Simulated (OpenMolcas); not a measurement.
# A workflow on quartet SiH

Aim: the energy (UHF/6-311G), then a single-point energy (CASSCF(3,3)/6-311G), then the energy (CASPT2(3,3)/6-311G), then a single-point energy (SC-NEVPT2(3,3)/6-311G), then a single-point energy (MRCI(3,3)/6-311G) of quartet SiH. 

The calculation is run with OpenMolcas 26.06.

**What is known from experiment.**

Silylidyne, SiH: measured properties of the free radical

All values refer to the gas-phase diatomic molecule and, apart from the plasma measurement, describe its ground state. All are taken from reference works.

Electronic spectroscopy gives the rotational constant of the X ²Π state, B_e = 7.500 cm⁻¹ [5]. For ²⁸SiH this constant corresponds to the compiled bond lengths, which are 1.520 Å [2] and 1.521 Å [3].

For the vibration, molecular spectroscopy gives a harmonic wavenumber ω_e of 2045 cm⁻¹ for ²⁸SiH [4], while another compilation has 2041.8 cm⁻¹ [2]. Both are harmonic constants, so they compare directly with a calculated harmonic frequency and not with an anharmonic fundamental.

Laser-induced fluorescence detects the radical in silane or disilane plasmas, where it is excited from X ²Π to A ²Δ at 413 nm [6]. This corresponds to a photon energy of about 3.0 eV.

The compiled dissociation energy D₀ is 3.06 eV [4]. It is counted from the lowest vibrational level, so a well depth calculated without zero-point energy should be larger by roughly 0.13 eV, which far exceeds the last digit quoted.

Compiled thermochemical data give an enthalpy of formation from the elements of 376.6 ± 8.4 kJ/mol at 298 K [1]. That uncertainty, nearly 0.1 eV, limits how closely the value can test a calculated energy.

Sources

[1] a printed reference work, on enthalpies of formation of free radicals
[2] a printed reference work, on ab initio calculations of small molecule properties
[3] a printed reference work, on bond force constants and lengths of diatomic molecules
[4] a printed reference work, on spectroscopic constants of diatomic molecules
[5] a printed reference work, on spectroscopic constants of diatomic molecules
[6] a printed reference work, on laser-induced fluorescence detection of plasma species

The runs below aren't set against these values.

## 1. The system as given

SiH: 2 atoms, total charge 0, spin state quartet. As SMILES of the parent species, `[SiH]`. The coordinates come from a GFN2-xTB relaxation. That shape belongs to the parent species and isn't relaxed for this state.

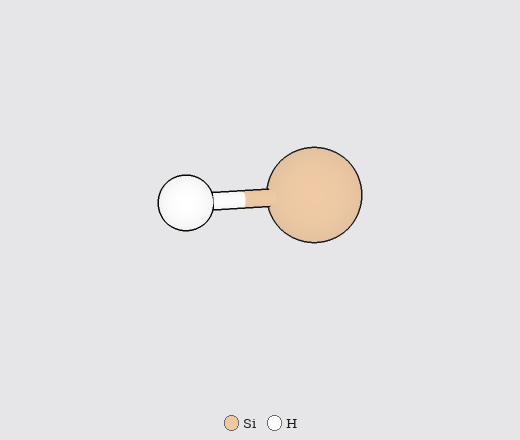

The structure, seen from a chosen angle (silicon light orange, hydrogen white).

## 2. A single-point energy at UHF/6-311G (run 1)

step1.input reads:

```
>>> EXPORT MOLCAS_PRINT=2
&GATEWAY
BASLIB = $CurrDir
COORD
2
angstrom
Si       0.000000       0.000000       0.000000
H        0.000000       0.000000       1.516560
BASIS = 6-311G
GROUP = NoSym
&SEWARD
&SCF
UHF
SPIN = 4
SCRAMBLE = 0.25
PRORBITALS = 1 1
```

The basis set 6-311G is read from a file made from the Basis Set Exchange's data (not shown).

Command:

```
$ export MOLCAS_MEM=1860
$ pymolcas step1.input > step1.log
```

Standard output:

```text
--- Start Module: gateway ---
[...]
--- Stop Module: gateway /rc=_RC_ALL_IS_WELL_ ---
--- Start Module: seward ---
[...]
      Basis functions           24
--- Stop Module: seward /rc=_RC_ALL_IS_WELL_ ---
[...]
--- Start Module: scf ---
[...]
       Convergence after  14 Iterations
[...]
::    Total SCF energy                               -289.3842454836
[...]
      Total spin, S                                     1.5002404104
[...]
      Total electronic charge=   15.000000
      Total            charge=   -0.000000
[...]
      Dipole Moment (debye):
      Origin of the operator (angstrom)=    0.0000    0.0000    0.0527
                   X= -8.5506E-06               Y= -2.9173E-06               Z= -5.3489E-01           Total=  5.3489E-01
      Quadrupole Moment (debye*angstrom):
[...]
--- Stop Module: scf /rc=_RC_ALL_IS_WELL_ ---
[...]
```

Run time: 5.4 s. Hardware: 1 thread of AMD EPYC 7R43 (Zen 3), shared host; peak memory 0.37 GiB.

## 3. The energy at CASSCF(3,3)/6-311G (run 2)

step2.inp reads:

```
&GATEWAY
 BasLib=$CurrDir
 Coord
 2
 angstrom
 Si       0.000000       0.000000       0.000000
 H        0.000000       0.000000       1.516560
 Basis=6-311G
 Group=NoSym

&SEWARD

&RASSCF
 FileOrb=$CurrDir/step1.UnaOrb
 Spin=4
 Nactel=3 0 0
 Inactive=6
 Ras2=3
 OrbListing=Nothing
```

The basis set 6-311G is read from a file made from the Basis Set Exchange's data (not shown).

Command:

```
$ export MOLCAS_MEM=1860
$ pymolcas step2.inp > step2.log
```

Standard output:

```text
--- Start Module: gateway ---
[...]
--- Stop Module: gateway /rc=_RC_ALL_IS_WELL_ ---
--- Start Module: seward ---
[...]
      Basis functions           24
--- Stop Module: seward /rc=_RC_ALL_IS_WELL_ ---
[...]
--- Start Module: rasscf ---
[...]
      Number of active orbitals                  3
[...]
      Spin quantum number                      1.5
[...]
      Active orbitals                            3
[...]
      Number of CSFs                             1
[...]
      Number of root(s) required                 1
[...]
      Convergence after  7 iterations
[...]
      printout of CI-coefficients larger than  0.05 for root  1
      energy=    -289.383714
      conf/sym  111     Coeff  Weight
             1  uuu   1.00000 1.00000
      Natural orbitals and occupation numbers for root  1
      sym 1:   1.000000   1.000000   1.000000
      ************************************************************************************************************************
      *                                                    Final results                                                     *
[...]
::    RASSCF root number  1 Total energy:   -289.38371436
[...]
      Total electronic charge=   15.000000
      Total            charge=   -0.000000
[...]
      Dipole Moment (debye):
      Origin of the operator (angstrom)=    0.0000    0.0000    0.0527
                   X= -7.6176E-08               Y=  5.6750E-08               Z= -5.4924E-01           Total=  5.4924E-01
      Quadrupole Moment (debye*angstrom):
[...]
--- Stop Module: rasscf /rc=_RC_ALL_IS_WELL_ ---
[...]
```

Wall time 5.4 s (1 thread of AMD EPYC 7R43 (Zen 3), shared host); peak memory 0.37 GiB.

## 4. A single-point energy at CASPT2(3,3)/6-311G (run 3)

step3.inp reads:

```
&gateway
  baslib=$CurrDir
  coord
  2
  angstrom
  Si       0.000000       0.000000       0.000000
  H        0.000000       0.000000       1.516560
  basis=6-311G
  group=NoSym

&seward

&rasscf
  fileorb=$CurrDir/step2.RasOrb
  spin=4
  nactel=3 0 0
  inactive=6
  ras2=3
  orblisting=Nothing

&caspt2
  imaginary=0.1
  frozen=5
```

The basis set 6-311G is read from a file made from the Basis Set Exchange's data (not shown).

Command:

```
$ export MOLCAS_MEM=1860
$ pymolcas step3.inp > step3.log
```

Standard output:

```text
--- Start Module: gateway ---
[...]
--- Stop Module: gateway /rc=_RC_ALL_IS_WELL_ ---
[...]
      Basis functions           24
[...]
--- Start Module: rasscf ---
[...]
      Number of active orbitals                  3
[...]
      Spin quantum number                      1.5
[...]
      Active orbitals                            3
[...]
      Number of CSFs                             1
[...]
      Number of root(s) required                 1
[...]
      Convergence after  4 iterations
[...]
      printout of CI-coefficients larger than  0.05 for root  1
      energy=    -289.383714
      conf/sym  111     Coeff  Weight
             1  uuu   1.00000 1.00000
      Natural orbitals and occupation numbers for root  1
      sym 1:   1.000000   1.000000   1.000000
      ************************************************************************************************************************
      *                                                    Final results                                                     *
[...]
::    RASSCF root number  1 Total energy:   -289.38371436
[...]
      Total electronic charge=   15.000000
      Total            charge=   -0.000000
[...]
      Dipole Moment (debye):
      Origin of the operator (angstrom)=    0.0000    0.0000    0.0527
                   X= -1.1362E-08               Y=  2.6393E-09               Z= -5.4925E-01           Total=  5.4925E-01
      Quadrupole Moment (debye*angstrom):
[...]
--- Stop Module: rasscf /rc=_RC_ALL_IS_WELL_ ---
[...]
--- Start Module: caspt2 ---
[...]
 ###    WARNING: User changed nr of frozen orbitals.                         ###
 ###############################################################################
[...]
      E2 (Variational):          -0.0230698067
      Total energy:            -289.4067841632
[...]
      Reference weight:           0.98752
[...]
::    CASPT2 Root  1     Total energy:   -289.40678416
[...]
--- Stop Module: caspt2 /rc=_RC_ALL_IS_WELL_ ---
[...]
```

Wall time 5.4 s (1 thread of AMD EPYC 7R43 (Zen 3), shared host); peak memory 0.37 GiB.

## 5. The energy at SC-NEVPT2(3,3)/6-311G (run 4)

step4.inp reads:

```
&GATEWAY
 BASLIB=$CurrDir
 COORD
 2
 angstrom
 Si       0.000000       0.000000       0.000000
 H        0.000000       0.000000       1.516560
 BASIS=6-311G
 GROUP=NoSym

&SEWARD

&RASSCF
 FILEORB=$CurrDir/step2.RasOrb
 SPIN=4
 NACTEL=3 0 0
 INACTIVE=6
 RAS2=3
 ORBLISTING=Nothing

&CASPT2
 SC-NEVPT2
 FROZEN=5
```

The basis set 6-311G is read from a file made from the Basis Set Exchange's data (not shown).

Command:

```
$ export MOLCAS_MEM=1860
$ pymolcas step4.inp > step4.log
```

Standard output:

```text
--- Start Module: gateway ---

                                              &GATEWAY

                       available to each process: 1.9 GB of memory, 1 thread

 Basis Set     1 Label: SI.6-311G
 Basis set is read from library:.
 basistype.tbl is not found

 Basis Set     2 Label: H.6-311G
 Basis set is read from library:.
 basistype.tbl is not found

++    Symmetry information:
      ---------------------

                    Character Table for C1

                             E
                    a        1  x, y, xy, Rz, z, xz, Ry, yz, Rx, I
--

++    Basis set information:
      ----------------------

      Basis set label: SI.6-311G.........

      Electronic valence basis set:
      ------------------
      Associated Effective Charge  14.000000 au
      Associated Actual Charge     14.000000 au
      Nuclear Model: Point charge

      Shell  nPrim  nBasis  Cartesian Spherical Contaminant
         s      12       6        X
         p       9       5        X

      Basis set label: H.6-311G.........

[... 72 lines left out ...]
      Nuclear repulsion energy =    4.88505628
[... 76 lines left out ...]
      Convergence after  4 iterations
[... 10 lines left out ...]
      printout of CI-coefficients larger than  0.05 for root  1
[... 1 line left out ...]
      conf/sym  111     Coeff  Weight
[... 6 lines left out ...]
      *                                                    Final results                                                     *
[... 6 lines left out ...]
      RASSCF energy for state  1                   -289.38371436
[... 12 lines left out ...]
::    RASSCF root number  1 Total energy:   -289.38371436
[... 29 lines left out ...]
      Dipole Moment (debye):
[... 28 lines left out ...]
      Spin density orbitals for root   1 are written to the SPDORB.1 file
[... 57 lines left out ...]
      Imaginary shift                            0.00
[... 11 lines left out ...]
++ NEVPT2 computation for group   1

********************************************************************************
 Multi-State initialization phase begins for group   1
--------------------------------------------------------------------------------
********************************************************************************
 Compute H0 matrices for state    1
--------------------------------------------------------------------------------
--------------------------------------------------------------------------------
 H0 matrices have been computed.

********************************************************************************
  NEVPT2 EQUATION SOLUTION
--------------------------------------------------------------------------------
 ###############################################################################
 ###    Location: AixRd                                                      ###
 ###    File: LUCIEX                                                         ###
 ###    Premature abort while reading buffer from disk                       ###
 ###    End of file reached                                                  ###
 ###############################################################################

--- Stop Module: caspt2 /rc=-6 ---

.########################.
.# Non-zero return code #.
.########################.

    Timing: Wall=4.72 User=3.51 System=1.12
```

Wall time 5.4 s (1 thread of AMD EPYC 7R43 (Zen 3), shared host); peak memory 0.37 GiB.

The run ended with an error.

## 6. A single-point energy at MRCI(3,3)/6-311G (run 5)

step5.inp reads:

```
&gateway
baslib=$CurrDir
coord
2
angstrom
Si       0.000000       0.000000       0.000000
H        0.000000       0.000000       1.516560
basis=6-311G
group=NoSym
&seward
&rasscf
fileorb=$CurrDir/step2.RasOrb
spin=4
nactel=3 0 0
inactive=6
ras2=3
orblisting=Nothing
&motra
lumorb
frozen=5
&guga
electrons=5
spin=4
inactive=1
active=3
ciall=1
&mrci
sdci
```

The basis set 6-311G is read from a file made from the Basis Set Exchange's data (not shown).

Command:

```
$ export MOLCAS_MEM=1860
$ pymolcas step5.inp > step5.log
```

Standard output:

```text
--- Start Module: gateway ---
[...]
--- Stop Module: gateway /rc=_RC_ALL_IS_WELL_ ---
[...]
      Basis functions           24
[...]
      Number of active orbitals                  3
[...]
      Spin quantum number                      1.5
[...]
      Active orbitals                            3
[...]
      Number of CSFs                             1
[...]
      Number of root(s) required                 1
[...]
      Convergence after  4 iterations
[...]
      printout of CI-coefficients larger than  0.05 for root  1
      energy=    -289.383714
      conf/sym  111     Coeff  Weight
             1  uuu   1.00000 1.00000
      Natural orbitals and occupation numbers for root  1
      sym 1:   1.000000   1.000000   1.000000
      ************************************************************************************************************************
      *                                                    Final results                                                     *
[...]
::    RASSCF root number  1 Total energy:   -289.38371436
[...]
      Dipole Moment (debye):
      Origin of the operator (angstrom)=    0.0000    0.0000    0.0527
                   X= -1.1362E-08               Y=  2.6393E-09               Z= -5.4925E-01           Total=  5.4925E-01
      Quadrupole Moment (debye*angstrom):
[...]
      *** WARNING: Default frozen orbitals is overwritten by user input.
      *** Default values:   2
[...]
--- Start Module: guga ---
[...]
--- Stop Module: guga /rc=_RC_ALL_IS_WELL_ ---
--- Start Module: mrci ---
[...]
       (But an ACPF correction will be computed)
       USE THE DEFAULT ACPF G-VALUE GFAC=  0.40000000000000002
[...]
                      CI ENERGY:  -289.41822872
[...]
                ACPF CORRECTION:    -0.00072746
[...]
      Total electronic charge=   15.000000
      Total            charge=    0.000000
[...]
     ACPF CORRECTION:     -0.00072746
[...]
  CI State   1     Total energy:   -289.41822872     QDav:     -0.00122971     QACPF:     -0.00072746
[...]
--- Stop Module: mrci /rc=_RC_ALL_IS_WELL_ ---
[...]
```

Wall time 5.1 s (1 thread of AMD EPYC 7R43 (Zen 3), shared host); peak memory 0.37 GiB.

## 7. What came out

| quantity | value |
| --- | --- |
| run 1, UHF/6-311G: total energy | -289.38425 Eh |
| run 1, UHF/6-311G: dipole moment | 0.53 D |
| run 1, UHF/6-311G: HOMO energy (highest over α and β) | -8.70 eV |
| run 1, UHF/6-311G: LUMO energy (lowest over α and β) | -0.57 eV |
| run 1, UHF/6-311G: ⟨S²⟩ | 3.751 |
| run 2, CASSCF(3,3)/6-311G: total energy | -289.38371 Eh |
| run 2, CASSCF(3,3)/6-311G: dipole moment (CASSCF density) | 0.55 D |
| run 3, CASPT2(3,3)/6-311G: total energy | -289.40678 Eh |
| run 3, CASPT2(3,3)/6-311G: dipole moment (CASSCF density) | 0.55 D |
| run 5, MRCI(3,3)/6-311G: total energy | -289.41823 Eh |
| run 5, MRCI(3,3)/6-311G: dipole moment (CASSCF density) | 0.55 D |
| run 4, SC-NEVPT2(3,3)/6-311G | no result (crashed) |

What this shows: 1 of the 5 runs did not end normally.
